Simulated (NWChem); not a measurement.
**One shape, several levels: CH6Si (SMILES C[SiH3])**

We compute a comparison of 6 runs (HF/def2-TZVP, B3LYP/6-31G*, B3LYP/def2-TZVP, PBE/def2-TZVP, PBE0/def2-TZVP, MP2/def2-TZVP) of CH6Si. 

The results are computed with NWChem 7.3.0.

**What is known from experiment.**

Methylsilane is a symmetric rotor whose threefold axis runs along the C–Si bond. A compilation of rotational spectroscopy gives the rotational constant B, perpendicular to that axis, as 10968.96 MHz [5]. The compiled C–Si bond length is 1.867 Å [4], and the compiled electric dipole moment of the gas-phase molecule is 0.735 D [1].

The gas-phase heat of formation from the elements is listed as −8.0 kcal/mol, a compiled experimental value [3]. For breaking one Si–H bond to give CH₃SiH₂ and H, a reference work lists an enthalpy of 374.9 kJ/mol at 298 K [6]; this is an older value, and later work puts it higher. Zero-point energy, only partly offset by thermal terms, places this enthalpy roughly 20 kJ/mol below the static bond energy.

Fragmentation on ionization was studied in the gas phase by electron impact with the retarding potential difference method. The compiled appearance energies are 11.45 ± 0.05 eV for CH₄Si⁺, formed with loss of H₂, 11.80 ± 0.05 eV for CH₅Si⁺, formed with loss of H, and 14.05 ± 0.05 eV for CH₃Si⁺, formed with loss of H₂ and H [2]. Among these three channels, loss of H₂ thus opens first, 0.35 eV below loss of a hydrogen atom. These energies are onsets of ion formation, not adiabatic reaction energies.

Sources

[1] a printed reference work, on gas-phase electric dipole moments of small molecules
[2] a printed reference work, on ionization and appearance potentials of silicon compounds
[3] a printed reference work, on calculated and experimental heats of formation of molecules
[4] a printed reference work, on pi bonding and geometry of small molecules
[5] a printed reference work, on rotational energy levels of symmetric rotor molecules
[6] a printed reference work, on bond dissociation energies of polyatomic molecules

The runs below aren't set against these values.

## 1. Starting point

The species is CH6Si (8 atoms), meant as a singlet with charge 0. As SMILES, `C[SiH3]`. The shape is that of a PBE0-D4/def2-TZVP optimisation.

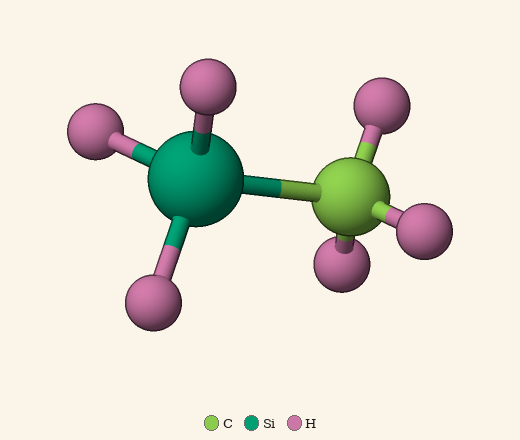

The structure, seen from a chosen angle (carbon green, silicon teal, hydrogen pink).

## 2. Energy and gradient at HF/def2-TZVP (run 1)

File mymol.nw:

```
start mymol
memory total 2200 mb
charge 0

geometry units angstroms noautosym nocenter noautoz
  C     -0.181500     0.239740    -0.940300
  Si     0.162420    -0.214550     0.841500
  H     -1.240470     0.112510    -1.175580
  H      0.395470    -0.391420    -1.619800
  H      0.086600     1.280720    -1.133860
  H     -0.624960     0.646220     1.765390
  H      1.605560    -0.040010     1.159870
  H     -0.203110    -1.633210     1.102780
end

basis spherical bse
  * library def2-TZVP
end

scf
  thresh 1e-08
  maxiter 80
end

task scf gradient
```

Run with:

```
$ nwchem mymol.nw > mymol.out
```

Standard output:

```text
[...]
  functions       =   104
[...]
  wavefunction    = RHF
[...]
         Total SCF energy =   -330.319868444228
      One-electron energy =   -580.517276902131
      Two-electron energy =    187.348747921430
 Nuclear repulsion energy =     62.848660536473
        Time for solution =     38.5s
[...]
                         RHF ENERGY GRADIENTS
    atom               coordinates                        gradient
                 x          y          z           x          y          z
   1 C      -0.342985   0.453043  -1.776909    0.001201  -0.001596   0.006250
   2 Si      0.306929  -0.405441   1.590204   -0.001173   0.001549  -0.006073
   3 H      -2.344148   0.212613  -2.221524   -0.004837  -0.000683  -0.000720
   4 H       0.747330  -0.739677  -3.060978    0.002748  -0.003024  -0.002781
   5 H       0.163650   2.420210  -2.142685    0.001316   0.004736  -0.000527
   6 H      -1.181003   1.221179   3.336103   -0.001800   0.001962   0.002262
   7 H       3.034068  -0.075608   2.191836    0.003367   0.000374   0.000860
   8 H      -0.383822  -3.086319   2.083952   -0.000823  -0.003318   0.000727
[...]
```

Wall time 51 s (1 thread of Intel Xeon Platinum 8259CL at 2.50GHz (Skylake/Cascade Lake), shared host); peak memory 0.12 GiB.

## 3. Energy and forces at B3LYP/6-31G(d) (spherical functions) (run 2)

File run.py:

```python
from ase import Atoms
from ase.calculators.nwchem import NWChem

molecule = Atoms('CSiHHHHHH', positions=[
    [-0.181500, 0.239740, -0.940300],
    [0.162420, -0.214550, 0.841500],
    [-1.240470, 0.112510, -1.175580],
    [0.395470, -0.391420, -1.619800],
    [0.086600, 1.280720, -1.133860],
    [-0.624960, 0.646220, 1.765390],
    [1.605560, -0.040010, 1.159870],
    [-0.203110, -1.633210, 1.102780],
])

calc = NWChem(
    label='ch6si',
    theory='dft',
    memory='2200 mb',
    basis='6-31G*',
    basispar='spherical bse',
    dft={'xc': 'b3lyp', 'mult': '1', 'grid': 'xfine', 'convergence': 'energy 1e-08', 'iterations': '100', 'mulliken': None},
)
molecule.calc = calc

forces = molecule.get_forces()
print(f"energy = {molecule.get_potential_energy():.6f} eV")
print("forces (eV/A):")
for s, f in zip(molecule.symbols, forces):
    print(f"{s:2s} {f[0]:10.5f} {f[1]:10.5f} {f[2]:10.5f}")
print("dipole (e A):", molecule.get_dipole_moment().round(4))
```

Run with:

```
$ export ASE_NWCHEM_COMMAND="nwchem PREFIX.nwi > PREFIX.nwo"
$ python run.py
```

Standard output:

```text
energy = -9012.635281 eV
forces (eV/A):
C    -0.02607    0.03492   -0.13647
Si    0.05045   -0.06664    0.26117
H    -0.10439   -0.00273   -0.05718
H     0.04618   -0.04895   -0.09796
H     0.01774    0.10470   -0.05327
H    -0.00854    0.00843    0.03456
H     0.02653   -0.00242    0.02499
H    -0.00190   -0.02736    0.02417
dipole (e A): [-0.0319  0.0421 -0.1653]
```

The calculator wrote ch6si.nwi:

```
title "ch6si"

permanent_dir ch6si

scratch_dir ch6si

start ch6si

geometry units angstrom nocenter noautosym noautoz
  C  -1.8149999999999999e-01 2.3974000000000001e-01 -9.4030000000000002e-01
  Si 1.6242000000000001e-01 -2.1454999999999999e-01 8.4150000000000003e-01
  H  -1.2404700000000000e+00 1.1251000000000000e-01 -1.1755800000000001e+00
  H  3.9546999999999999e-01 -3.9141999999999999e-01 -1.6197999999999999e+00
  H  8.6599999999999996e-02 1.2807200000000001e+00 -1.1338600000000001e+00
  H  -6.2495999999999996e-01 6.4622000000000002e-01 1.7653900000000000e+00
  H  1.6055600000000001e+00 -4.0009999999999997e-02 1.1598700000000000e+00
  H  -2.0311000000000001e-01 -1.6332100000000001e+00 1.1027800000000001e+00
end

memory 2200 mb

basis spherical bse noprint
   * library 6-31G*
end

dft
  xc b3lyp
  mult 1
  grid xfine
  convergence energy 1e-08
  iterations 100
  mulliken
end

task dft gradient
```

ch6si.nwo:

```text
Northwest Computational Chemistry Package (NWChem) 7.3.0
             --------------------------------------------------------

           Job information
           ---------------

    nwchem branch   = 7.3.0
    use scalapack   = T
    input           = ch6si.nwi
    prefix          = ch6si.
    data base       = ch6si/ch6si.db
    status          = startup
    nproc           =        1

           Memory information
           ------------------

    heap     =     72089598 doubles =      550.0 Mbytes
    stack    =     72089595 doubles =      550.0 Mbytes
    global   =    144179200 doubles =     1100.0 Mbytes (distinct from heap & stack)
    total    =    288358393 doubles =     2200.0 Mbytes
    verify   = yes
    hardfail = no

[... 107 lines left out ...]
  convergence criterion.
[... 40 lines left out ...]
          Spatial weights used:  Erf1
[... 76 lines left out ...]
         Total DFT energy =     -331.208240295006
[... 3 lines left out ...]
 Nuclear repulsion energy =       62.848660536473
[... 379 lines left out ...]
          Convergence on gradient requested:  5.00D-04
[... 27 lines left out ...]
          total energy or number of iterations.
[... 26 lines left out ...]
                         DFT ENERGY GRADIENTS

    atom               coordinates                        gradient
                 x          y          z           x          y          z
   1 C      -0.342985   0.453043  -1.776909    0.000507  -0.000679   0.002654
   2 Si      0.306929  -0.405441   1.590204   -0.000981   0.001296  -0.005079
   3 H      -2.344148   0.212613  -2.221524    0.002030   0.000053   0.001112
[... 4 lines of this table left out ...]
   8 H      -0.383822  -3.086319   2.083952    0.000037   0.000532  -0.000470

                 ----------------------------------------
                 |  Time  |  1-e(secs)   |  2-e(secs)   |
                 ----------------------------------------
                 |  CPU   |       0.01   |       1.46   |
                 ----------------------------------------
                 |  WALL  |       0.01   |       1.46   |
                 ----------------------------------------

 Task  times  cpu:       27.7s     wall:       27.7s
 Total times  cpu:       27.8s     wall:       27.8s
```

It took 30 s on 1 thread of Intel Xeon Platinum 8259CL at 2.50GHz (Skylake/Cascade Lake), shared host; peak memory 0.14 GiB.

Runs 3 to 5 aren't shown in full; the table further down has their settings and results.

## 4. Energy and gradient at MP2/def2-TZVP (run 6)

File ch6si.nw:

```
START ch6si
memory stack 880 mb heap 220 mb global 1100 mb

GEOMETRY units angstroms noautosym nocenter noautoz
  C    -0.181500    0.239740   -0.940300
  Si    0.162420   -0.214550    0.841500
  H    -1.240470    0.112510   -1.175580
  H     0.395470   -0.391420   -1.619800
  H     0.086600    1.280720   -1.133860
  H    -0.624960    0.646220    1.765390
  H     1.605560   -0.040010    1.159870
  H    -0.203110   -1.633210    1.102780
END

BASIS spherical bse
  * library def2-TZVP
END

SCF
  thresh 1e-08
  maxiter 80
END

MP2
  freeze core 6
  tight
END

TASK mp2 gradient
```

Run with:

```
$ nwchem ch6si.nw > ch6si.out
```

Standard output:

```text
[...]
  functions       =   104
[...]
  wavefunction    = RHF
[...]
         Total SCF energy =   -330.319868444228
      One-electron energy =   -580.517276902131
      Two-electron energy =    187.348747921430
 Nuclear repulsion energy =     62.848660536473
        Time for solution =     37.9s
[...]
          Total MP2 energy          -330.619913828675
[...]
                         mp2 ENERGY GRADIENTS
    atom               coordinates                        gradient
                 x          y          z           x          y          z
   1 C      -0.342985   0.453043  -1.776909    0.000235  -0.000319   0.001242
   2 Si      0.306929  -0.405441   1.590204   -0.000843   0.001114  -0.004365
   3 H      -2.344148   0.212613  -2.221524   -0.000787  -0.000141  -0.000013
   4 H       0.747330  -0.739677  -3.060978    0.000482  -0.000535  -0.000359
   5 H       0.163650   2.420210  -2.142685    0.000242   0.000768   0.000019
   6 H      -1.181003   1.221179   3.336103   -0.001452   0.001577   0.001960
   7 H       3.034068  -0.075608   2.191836    0.002776   0.000278   0.000813
   8 H      -0.383822  -3.086319   2.083952   -0.000652  -0.002743   0.000704
[...]
```

Wall time 1.9 min (1 thread of Intel Xeon Platinum 8259CL at 2.50GHz (Skylake/Cascade Lake), shared host); peak memory 0.29 GiB.

## 5. The series

```csv
run,level,iteration cap,module,energy (Eh),dipole moment (D),HOMO energy (eV),LUMO energy (eV),wall time
1,HF/def2-TZVP,80,scf,-330.319868,0.76,-12.43,3.22,51 s
2,B3LYP/6-31G* (spherical functions),100,dft,-331.208240,0.83,-8.84,1.13,30 s
3,B3LYP/def2-TZVP,100,dft,-331.260198,0.81,-9.00,0.42,66 s
4,PBE/def2-TZVP,100,dft,-331.006942,0.86,-7.91,-0.08,56 s
5,PBE0/def2-TZVP,100,dft,-331.050071,0.83,-9.23,0.69,46 s
6,MP2/def2-TZVP,80,mp2,-330.619914,0.76,-12.43,3.22,1.9 min
```

## 6. What came out

| quantity | value |
| --- | --- |
| run 6: total energy | -330.61991 Eh |
| run 6: dipole moment (of the density that the program reports) | 0.76 D |
| run 6: HOMO energy (Hartree–Fock orbitals) | -12.43 eV |
| run 6: LUMO energy (Hartree–Fock orbitals) | 3.22 eV |
| run 6: HOMO–LUMO gap (Hartree–Fock orbitals) | 15.65 eV |
| run 6: correlation energy (6 core orbitals frozen) | -300.0 mEh |
| run 6: largest force on an atom | 0.236 eV/Å |

What this shows: The dipole moment (its size) runs from 0.76 D (MP2/def2-TZVP) to 0.86 D (PBE/def2-TZVP). Over runs 1, 2, 3, 4, 5 the HOMO–LUMO gap runs from 7.82 eV (PBE/def2-TZVP) to 15.65 eV (HF/def2-TZVP). Exact exchange widens orbital gaps. Totals of different functionals can't be ranked against each other. All runs together took 6.1 min, the longest 1.9 min.
